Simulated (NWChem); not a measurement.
# C2H7N (dimethylamine): levels of theory compared

We compute a comparison of 3 runs (BP86/pcseg-0, BP86/pcseg-1, BP86/pcseg-2) of C2H7N (dimethylamine). 

The results are computed with NWChem 7.3.0.

**Experimental background.**

Dimethylamine, (CH₃)₂NH: gas-phase measurements

Q: What are the shape and polarity of the free molecule?
A: A reference work gives a C–N bond length of 1.455 Å and a C–N–C angle of 111.5° [4]. The compiled total dipole moment is 1.03 D [3].

Q: How high is the barrier to inversion at nitrogen?
A: Microwave spectroscopy gives 4.4 ± 1.1 kcal/mol [2]. The uncertainty is a quarter of the barrier, so the value tests a calculation only coarsely.

Q: What are the thermochemical values of the gas?
A: At 298.15 K the compiled enthalpy of formation from the elements is −4.41 kcal/mol, and the standard entropy is 65.24 cal/(mol K) [1].

Q: How strongly are the N–H hydrogen and an added proton bound?
A: The compiled N–H bond dissociation enthalpy is 382.8 ± 8.4 kJ/mol at 298 K [6]. This is an older value, and later work puts it about 13 kJ/mol higher. The compiled proton affinity, for protonation at nitrogen, is 922.6 kJ/mol [7]; it rests on an older scale, and the modern evaluated value is about 7 kJ/mol higher. Zero-point energy lowers both quantities relative to purely electronic energy differences, by roughly 30 to 40 kJ/mol.

Q: What is known of the dimer?
A: In photoionization of neutral clusters, the protonated monomer appears from the dimer at 8.1 eV [5]. This is an ion-yield threshold, not the ionization energy of the single molecule.

Sources

[1] a printed reference work, on physical properties and handling of methylamines
[2] a printed reference work, on pyramidal nitrogen inversion barriers and tunneling splittings
[3] a printed reference work, on electric dipole moments of carbon-containing molecules
[4] a printed reference work, on structures of covalent nitrogen compounds and metal amides
[5] a printed reference work, on photoionization of ammonia and alkylamine clusters
[6] a printed reference work, on bond dissociation energies of polyatomic molecules
[7] a printed reference work, on basicity and complexation of saturated heterocycles

This is context; the session makes no direct comparison.

### 1 The system as given

C2H7N: 10 atoms, total charge 0, spin state singlet. As SMILES, `CNC`. Geometry: relaxed at PBE0-D4/def2-TZVP.

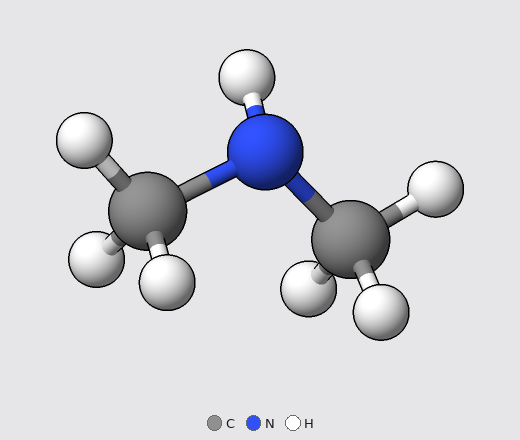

The structure, seen from a chosen angle (carbon grey, nitrogen blue, hydrogen white).

### 2 Energy and one-electron properties at BP86/pcseg-0 (run 1)

Contents of c2h7n.xyz:

```xyz
10
C2H7N
C     -0.856700     0.407300    -0.748800
N     -0.459900    -0.174400     0.512500
C      0.945800    -0.503900     0.558500
H     -1.910600     0.690500    -0.714000
H     -0.740700    -0.334800    -1.544500
H     -0.268400     1.295100    -1.038900
H     -0.689100     0.456900     1.268600
H      1.158300    -1.294800    -0.167100
H      1.207400    -0.885700     1.547500
H      1.613700     0.343700     0.326200
```

Contents of c2h7n.nw:

```
start c2h7n
title "C2H7N"
memory stack 880 mb heap 220 mb global 1100 mb
charge 0
geometry noautosym nocenter noautoz
load format xyz c2h7n.xyz
end
basis spherical bse
* library pcseg-0
end
dft
xc becke88 perdew86
grid fine
convergence energy 1e-08
maxiter 100
mulliken
noprint "final vectors analysis"
end
property
dipole
quadrupole
mulliken
end
task dft property
```

The run is started by

```bash
nwchem c2h7n.nw > c2h7n.out
```

Log:

```text
[...]
          Wavefunction type:  closed shell.
          No. of atoms     :    10
          No. of electrons :    26
[...]
          Charge           :     0
          Spin multiplicity:     1
[...]
          AO basis - number of functions:    41
[...]
              XC Information
              --------------
                    Becke 1988 Exchange Functional  1.000
                Perdew 1981 Correlation Functional  1.000 local
                Perdew 1986 Correlation Functional  1.000 non-local
[...]
 d= 0,ls=0.0,diis     1   -134.7688156822 -2.19D+02  1.63D-02  2.66D-01     0.8
[...]
 d= 0,ls=0.0,diis     8   -134.8003306147 -1.34D-09  1.42D-06  2.31D-09     4.0
         Total DFT energy =     -134.800330614702
      One electron energy =     -347.514130958061
           Coulomb energy =      148.515464260821
    Exchange-Corr. energy =      -20.321729216386
 Nuclear repulsion energy =       84.520065298924
[...]
      Total Density - Mulliken Population Analysis
     ---------------------------------------------
    Atom       Charge   Shell Charges
 -----------   ------   -------------------------------------------------------
    1 C    6     6.38   1.98  0.83  0.46  1.50  1.61
    2 N    7     7.72   1.98  0.89  0.78  1.74  2.33
    3 C    6     6.38   1.98  0.83  0.46  1.50  1.61
    4 H    1     0.79   0.59  0.20
    5 H    1     0.79   0.59  0.20
    6 H    1     0.83   0.59  0.24
    7 H    1     0.71   0.57  0.13
    8 H    1     0.79   0.59  0.20
    9 H    1     0.79   0.59  0.20
   10 H    1     0.83   0.59  0.24
[...]
   Dipole moment        1.1765143239 Debye(s)
             DMX        0.5149997131 DMXEFC        0.0000000000
             DMY        1.0574655447 DMYEFC        0.0000000000
             DMZ        0.0269790954 DMZEFC        0.0000000000
   -EFC- dipole         0.0000000000 DEBYE(S)
   Total dipole         1.1765143239 DEBYE(S)
[...]
```

Wall time 4.8 s (1 thread of AMD EPYC 7R43 (Zen 3), shared host); peak memory 0.11 GiB.

Atomic charges (e):

```tsv
atom	Mulliken	Löwdin
C1	-0.381	-0.210
N2	-0.719	-0.350
C3	-0.381	-0.210
H4	+0.214	+0.110
H5	+0.211	+0.110
H6	+0.170	+0.070
H7	+0.292	+0.190
H8	+0.211	+0.110
H9	+0.214	+0.110
H10	+0.170	+0.070
```

### 3 The charge distribution at BP86/pcseg-1 (run 2)

Contents of input.nw:

```
start input
title "C2H7N"
memory stack 880 mb heap 220 mb global 1100 mb

geometry units angstrom noautosym nocenter noautoz
  C     -0.856700     0.407300    -0.748800
  N     -0.459900    -0.174400     0.512500
  C      0.945800    -0.503900     0.558500
  H     -1.910600     0.690500    -0.714000
  H     -0.740700    -0.334800    -1.544500
  H     -0.268400     1.295100    -1.038900
  H     -0.689100     0.456900     1.268600
  H      1.158300    -1.294800    -0.167100
  H      1.207400    -0.885700     1.547500
  H      1.613700     0.343700     0.326200
end

basis spherical bse
  * library pcseg-1
end

dft
  xc becke88 perdew86
  grid fine
  convergence energy 1e-08
  iterations 100
  mulliken
  noprint "final vectors analysis"
end

property
  dipole
  quadrupole
  mulliken
end

task dft property
```

The run is started by

```bash
nwchem input.nw > input.out
```

Log:

```text
[...]
          Wavefunction type:  closed shell.
          No. of atoms     :    10
          No. of electrons :    26
[...]
          Charge           :     0
          Spin multiplicity:     1
[...]
          AO basis - number of functions:    77
[...]
              XC Information
              --------------
                    Becke 1988 Exchange Functional  1.000
                Perdew 1981 Correlation Functional  1.000 local
                Perdew 1986 Correlation Functional  1.000 non-local
[...]
 d= 0,ls=0.0,diis     1   -135.1031205818 -2.20D+02  9.65D-03  2.95D-01     1.6
[...]
 d= 0,ls=0.0,diis     9   -135.1340062496  5.76D-09  6.32D-07  3.82D-09    10.9
         Total DFT energy =     -135.134006249631
      One electron energy =     -348.191510387034
           Coulomb energy =      148.921167572094
    Exchange-Corr. energy =      -20.383728733614
 Nuclear repulsion energy =       84.520065298924
[...]
      Total Density - Mulliken Population Analysis
     ---------------------------------------------
    Atom       Charge   Shell Charges
 -----------   ------   -------------------------------------------------------
    1 C    6     6.10   1.99  0.74  0.35  2.15  0.83  0.04
    2 N    7     7.49   1.99  0.83  0.71  2.50  1.43  0.03
    3 C    6     6.10   1.99  0.74  0.35  2.15  0.83  0.04
    4 H    1     0.90   0.77  0.11  0.02
    5 H    1     0.90   0.77  0.11  0.02
    6 H    1     0.93   0.77  0.14  0.02
    7 H    1     0.84   0.75  0.06  0.03
    8 H    1     0.90   0.77  0.11  0.02
    9 H    1     0.90   0.77  0.11  0.02
   10 H    1     0.93   0.77  0.14  0.02
[...]
   Dipole moment        0.9538894778 Debye(s)
             DMX        0.3755757017 DMXEFC        0.0000000000
             DMY        0.8722037268 DMYEFC        0.0000000000
             DMZ        0.0900482488 DMZEFC        0.0000000000
   -EFC- dipole         0.0000000000 DEBYE(S)
   Total dipole         0.9538894778 DEBYE(S)
[...]
```

Wall time 12 s (1 thread of AMD EPYC 7R43 (Zen 3), shared host); peak memory 0.11 GiB.

Atomic charges (e):

```tsv
atom	Mulliken	Löwdin
C1	-0.101	-0.090
N2	-0.487	-0.220
C3	-0.101	-0.090
H4	+0.100	+0.060
H5	+0.099	+0.060
H6	+0.066	+0.030
H7	+0.159	+0.110
H8	+0.099	+0.060
H9	+0.100	+0.060
H10	+0.066	+0.030
```

### 4 The charge distribution at BP86/pcseg-2 (run 3)

Contents of c2h7n.nw:

```
start c2h7n
memory 2200 mb
geometry noautosym nocenter noautoz
 C     -0.856700     0.407300    -0.748800
 N     -0.459900    -0.174400     0.512500
 C      0.945800    -0.503900     0.558500
 H     -1.910600     0.690500    -0.714000
 H     -0.740700    -0.334800    -1.544500
 H     -0.268400     1.295100    -1.038900
 H     -0.689100     0.456900     1.268600
 H      1.158300    -1.294800    -0.167100
 H      1.207400    -0.885700     1.547500
 H      1.613700     0.343700     0.326200
end
basis "ao basis" spherical bse
 * library pcseg-2
end
dft
 xc becke88 perdew86
 grid fine
 convergence energy 1e-08
 iterations 100
 mulliken
 noprint "final vectors analysis"
end
property
 dipole
 quadrupole
 mulliken
end
task dft property
```

The run is started by

```bash
nwchem c2h7n.nw > c2h7n.out
```

Log:

```text
[...]
          Wavefunction type:  closed shell.
          No. of atoms     :    10
          No. of electrons :    26
[...]
          Charge           :     0
          Spin multiplicity:     1
[...]
          AO basis - number of functions:   188
[...]
              XC Information
              --------------
                    Becke 1988 Exchange Functional  1.000
                Perdew 1981 Correlation Functional  1.000 local
                Perdew 1986 Correlation Functional  1.000 non-local
[...]
 d= 0,ls=0.0,diis     1   -135.1794513534 -2.20D+02  3.25D-03  4.41D-01    10.7
[...]
 d= 0,ls=0.0,diis     8   -135.2165282992 -4.99D-09  2.20D-06  3.53D-07    90.4
         Total DFT energy =     -135.216528299191
      One electron energy =     -348.323232837738
           Coulomb energy =      148.983136388014
    Exchange-Corr. energy =      -20.396497148391
 Nuclear repulsion energy =       84.520065298924
[...]
      Total Density - Mulliken Population Analysis
     ---------------------------------------------
    Atom       Charge   Shell Charges
 -----------   ------   -------------------------------------------------------
    1 C    6     5.99   2.00  0.53  0.45  0.14  1.41  1.14  0.27  0.01  0.04  0.00
    2 N    7     7.33   2.00  0.57  0.71  0.17  1.64  1.70  0.48  0.01  0.05  0.00
    3 C    6     5.99   2.00  0.53  0.45  0.14  1.41  1.14  0.27  0.01  0.04  0.00
    4 H    1     0.95   0.44  0.44  0.03  0.01  0.03  0.00
    5 H    1     0.96   0.44  0.44  0.03  0.01  0.03  0.00
    6 H    1     0.99   0.44  0.45  0.05  0.01  0.03  0.00
    7 H    1     0.89   0.44  0.35  0.02  0.01  0.06  0.00
    8 H    1     0.96   0.44  0.44  0.03  0.01  0.03  0.00
    9 H    1     0.95   0.44  0.44  0.03  0.01  0.03  0.00
   10 H    1     0.99   0.44  0.45  0.05  0.01  0.03  0.00
[...]
   Dipole moment        0.9228744045 Debye(s)
             DMX        0.3460393543 DMXEFC        0.0000000000
             DMY        0.8479358841 DMYEFC        0.0000000000
             DMZ        0.1138361462 DMZEFC        0.0000000000
   -EFC- dipole         0.0000000000 DEBYE(S)
   Total dipole         0.9228744045 DEBYE(S)
[...]
```

Wall time 92 s (1 thread of AMD EPYC 7R43 (Zen 3), shared host); peak memory 0.12 GiB.

Atomic charges (e):

```tsv
atom	Mulliken	Löwdin
C1	+0.009	+0.000
N2	-0.329	+0.020
C3	+0.009	+0.000
H4	+0.046	+0.010
H5	+0.043	+0.010
H6	+0.010	-0.010
H7	+0.112	-0.040
H8	+0.043	+0.010
H9	+0.046	+0.010
H10	+0.010	-0.010
```

### 5 The series

```tsv
run	level	energy (Eh)	dipole moment (D)	wall time
1	BP86/pcseg-0	-134.800331	1.18	4.8 s
2	BP86/pcseg-1	-135.134006	0.95	12 s
3	BP86/pcseg-2	-135.216528	0.92	92 s
```

### 6 Summary of results

| quantity | value |
| --- | --- |
| run 3: total energy | -135.21653 Eh |
| run 3: dipole moment | 0.92 D |

**Reading.** The dipole moment (its size) runs from 0.92 D (BP86/pcseg-2) to 1.18 D (BP86/pcseg-0). All runs together took 1.8 min, the longest 92 s.
